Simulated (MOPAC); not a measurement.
# GeH3Br (SMILES [GeH3][Br]) at PM6-D3H4

What is the vertical ionisation energy of GeH3Br at PM6-D3H4? 

The results are computed with MOPAC 23.2.5.

1 further run of the same task is left out (set aside as unsound or not needed).

**Experimental background.**

The values concern the free molecule in the gas phase, which has $C_{3v}$ symmetry and therefore three $a_1$ and three doubly degenerate $e$ fundamentals. A reference work on vibrational spectroscopy gives all six. The Ge–H stretches are at $2116\ \mathrm{cm^{-1}}$ ($\nu_1$, $a_1$) and $2127.0\ \mathrm{cm^{-1}}$ ($\nu_4$, $e$) [1]. The GeH$_3$ deformations follow at $833\ \mathrm{cm^{-1}}$ ($\nu_2$, $a_1$) and $871.4\ \mathrm{cm^{-1}}$ ($\nu_5$, $e$), and the GeH$_3$ rock at $578.1\ \mathrm{cm^{-1}}$ ($\nu_6$, $e$) [1]. The Ge–Br stretch is the lowest, at $305\ \mathrm{cm^{-1}}$ ($\nu_3$, $a_1$) [1]. These are observed fundamentals, not harmonic wavenumbers. The difference matters most for the two Ge–H stretches, where anharmonicity places the fundamental below the harmonic value by some tens of $\mathrm{cm^{-1}}$, more than the separation between the two modes.

For the Ge–Br bond length, one reference work gives $2.297\ \mathrm{Å}$ [2], and another gives $2.299\ \mathrm{Å}$, from microwave and infrared spectroscopy [3]. The two compiled values differ by only $0.002\ \mathrm{Å}$. They serve to check a calculated bond length to about a hundredth of an ångström, but not to decide between methods whose results differ by a few thousandths.

Sources

[1] a printed reference work, on vibrational frequencies of small polyatomic molecules
[2] a printed reference work, on bond lengths, covalent radii and electronegativity differences
[3] a printed reference work, on gas-phase molecular structures, bond lengths and angles

This is context; the session makes no direct comparison.

## (1) The molecule

GeH3Br: 5 atoms, total charge 0, spin state singlet. As SMILES, `[GeH3][Br]`. Geometry: optimised at PM6-D3H4.

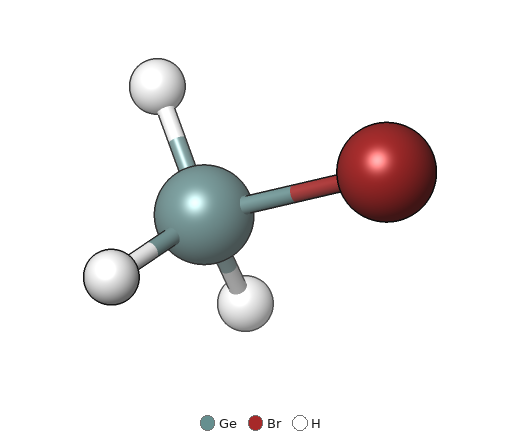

The structure, seen from a chosen angle (germanium teal, bromine red, hydrogen white).

## (2) Vibrational wavenumbers at PM6-D3H4

mol.mop

```
PM6-D3H4 THERMO SINGLET FORCE THREADS=1 AUX(PRECISION=6)

[GeH3][Br]
Ge 0.154327 1 0.019881 1 -0.127450 1
Br -1.545071 1 -0.160024 1 1.451031 1
H 0.113032 1 1.461740 1 -0.624011 1
H -0.180575 1 -0.990919 1 -1.219854 1
H 1.447323 1 -0.314083 1 0.610017 1
```

Command:

```bash
mopac mol.mop
```

mol.out:

```text
MOPAC v23.2.5
PM6-D3H4 CALCULATION RESULTS
[...]
           Empirical Formula: H3 Ge Br  =     5 atoms
      MOLECULAR POINT GROUP   :   C3v
[...]
 DIPOLE           X         Y         Z       TOTAL
 POINT-CHG.    -3.169     0.000    -0.000     3.169
 HYBRID         0.650    -0.000     0.000     0.650
 SUM           -2.518     0.000    -0.000     2.518
          GRADIENT NORM =   0.00556
[...]
          ZERO POINT ENERGY      15.075 KCAL/MOL
[...]
 FREQUENCY           260.98         Ge1 -- Br2         +49.0% (102.8%)    100.0%
[...]
 FREQUENCY           511.56         Ge1 -- H 3         +54.8% ( 92.7%)      5.1%
[...]
 FREQUENCY           765.63         Ge1 -- H 4         +33.3% ( 48.2%)      0.3%
[...]
 FREQUENCY           813.91         Ge1 -- H 5         +51.0% ( 57.3%)      0.3%
[...]
 FREQUENCY          2256.96         Ge1 -- H 5         +57.3% ( 76.8%)     99.8%
[...]
 FREQUENCY          2353.31         Ge1 -- H 3         +33.3% ( 55.8%)     99.8%
[...]
   TEMP. (K)   PARTITION FUNCTION   H.O.F.    ENTHALPY  HEAT CAPACITY ENTROPY
                                   KCAL/MOL   CAL/MOLE    CAL/K/MOL  CAL/K/MOL
 298.00  VIB.     0.1778D+01                   715.0809     6.1665     3.5427
         ROT.     0.1409D+05                   888.2803     2.9808    21.9648
         INT.     0.2504D+05                  1603.3612     9.1473    25.5075
         TRA.     0.1875D+28                  1480.4672     4.9680    41.0321
         TOT.                       -0.041    3083.8284    14.1153    66.5395
 200.00  VIB.     0.1255D+01                   232.7351     3.5614     1.6146
         ROT.     0.7746D+04                   596.1613     2.9808    20.7761
[...]
           FORCE CONSTANT IN CARTESIAN COORDINATES (Millidynes/A)
    ATOM   CHEMICAL       X               Y               Z
   NUMBER   SYMBOL  FORCE CONSTANT  FORCE CONSTANT  FORCE CONSTANT
      1      Ge        2.205949        4.169631        4.169631
      2      Br        1.793971        0.108902        0.108902
      3       H        0.453052        2.856702        0.241353
      4       H        0.453051        0.895243        2.202813
      5       H        0.453051        0.895138        2.202917
[...]
 * JOB ENDED NORMALLY *
[...]
```

Wall time 0.08 s (1 thread of Arm Neoverse N1, shared host).

## (3) The doublet cation: a single-point energy at PM6-D3H4

calc.mop

```
PM6-D3H4 1SCF CHARGE=1 DISP AUX(PRECISION=6) THREADS=1
PM6-D3H4 energy

Ge 0.154327 1 0.019881 1 -0.127450 1
Br -1.545071 1 -0.160024 1 1.451031 1
H 0.113032 1 1.461740 1 -0.624011 1
H -0.180575 1 -0.990919 1 -1.219854 1
H 1.447323 1 -0.314083 1 0.610017 1
```

Command:

```bash
mopac calc.mop
```

calc.out:

```text
MOPAC v23.2.5
PM6-D3H4 CALCULATION RESULTS
[...]
           Empirical Formula: H3 Ge Br  =     5 atoms
      MOLECULAR POINT GROUP   :   C3v
[...]
     SCF FIELD WAS ACHIEVED
[...]
                              SUM =        232.75304 KCAL/MOL = FINAL HEAT OF FORMATION
          TOTAL ENERGY            =       -339.09755 EV
          ELECTRONIC ENERGY       =       -672.86984 EV
          CORE-CORE REPULSION     =        333.77229 EV
          COSMO AREA              =        103.80 SQUARE ANGSTROMS
          COSMO VOLUME            =         91.63 CUBIC ANGSTROMS
          IONIZATION POTENTIAL    =         16.436017 EV
          ALPHA SOMO LUMO (EV)    =        -16.721 -7.167
          BETA  SOMO LUMO (EV)    =        -16.436 -9.642
          NO. OF ALPHA ELECTRONS  =          7
          NO. OF BETA  ELECTRONS  =          6
          MOLECULAR WEIGHT        =        155.5177         POINT GROUP:  C3v
[...]
                             CARTESIAN COORDINATES
   1   Ge        0.154327000     0.019881000    -0.127450000
   2   Br       -1.545071000    -0.160024000     1.451031000
   3    H        0.113032000     1.461740000    -0.624011000
   4    H       -0.180575000    -0.990919000    -1.219854000
   5    H        1.447323000    -0.314083000     0.610017000
           Empirical Formula: H3 Ge Br  =     5 atoms
      MOLECULAR POINT GROUP   :   C3v
[...]
              NET ATOMIC CHARGES AND DIPOLE CONTRIBUTIONS
  ATOM NO.   TYPE          CHARGE      No. of ELECS.   s-Pop       p-Pop       d-Pop
    1         Ge           0.194018        3.8060     1.22220     2.58378
    2         Br           0.427955        6.5720     1.97144     4.59513     0.00547
    3          H           0.113799        0.8862     0.88620
    4          H           0.127918        0.8721     0.87208
    5          H           0.136309        0.8637     0.86369
 DIPOLE           X         Y         Z       TOTAL
 POINT-CHG.     1.290     0.020    -1.084     1.685
 HYBRID        -0.655    -0.088     0.628     0.912
 SUM            0.635    -0.069    -0.456     0.785
[...]
                    (S**2)  =    0.754983
[...]
 * JOB ENDED NORMALLY *
[...]
```

Wall time 0.04 s (1 thread of Arm Neoverse N1, shared host).

## (4) Summary of results

Level: PM6-D3H4.

| quantity | value |
| --- | --- |
| run 2, PM6-D3H4: heat of formation | 0.0 kcal/mol |
| run 2, PM6-D3H4: lowest harmonic wavenumber | 261 cm⁻¹ |
| run 2, PM6-D3H4: highest harmonic wavenumber | 2353 cm⁻¹ |
| run 2, PM6-D3H4: zero-point energy | 63.1 kJ/mol |
| doublet cation: total energy | -12.46161 Eh |
| doublet cation: HOMO energy (over α and β) | -16.44 eV |
| doublet cation: LUMO energy (over α and β) | -9.64 eV |
| doublet cation: dispersion energy | -0.89 kJ/mol |
| doublet cation: heat of formation | 232.8 kcal/mol |
| doublet cation: ⟨S²⟩ | 0.755 |
| vertical ionisation energy (to the doublet cation) | 10.095 eV |

In words: Removing an electron at fixed nuclei costs 10.09 eV (233 kcal/mol). All 9 modes (run 2, PM6-D3H4) are real, so the shape is a minimum at this level.
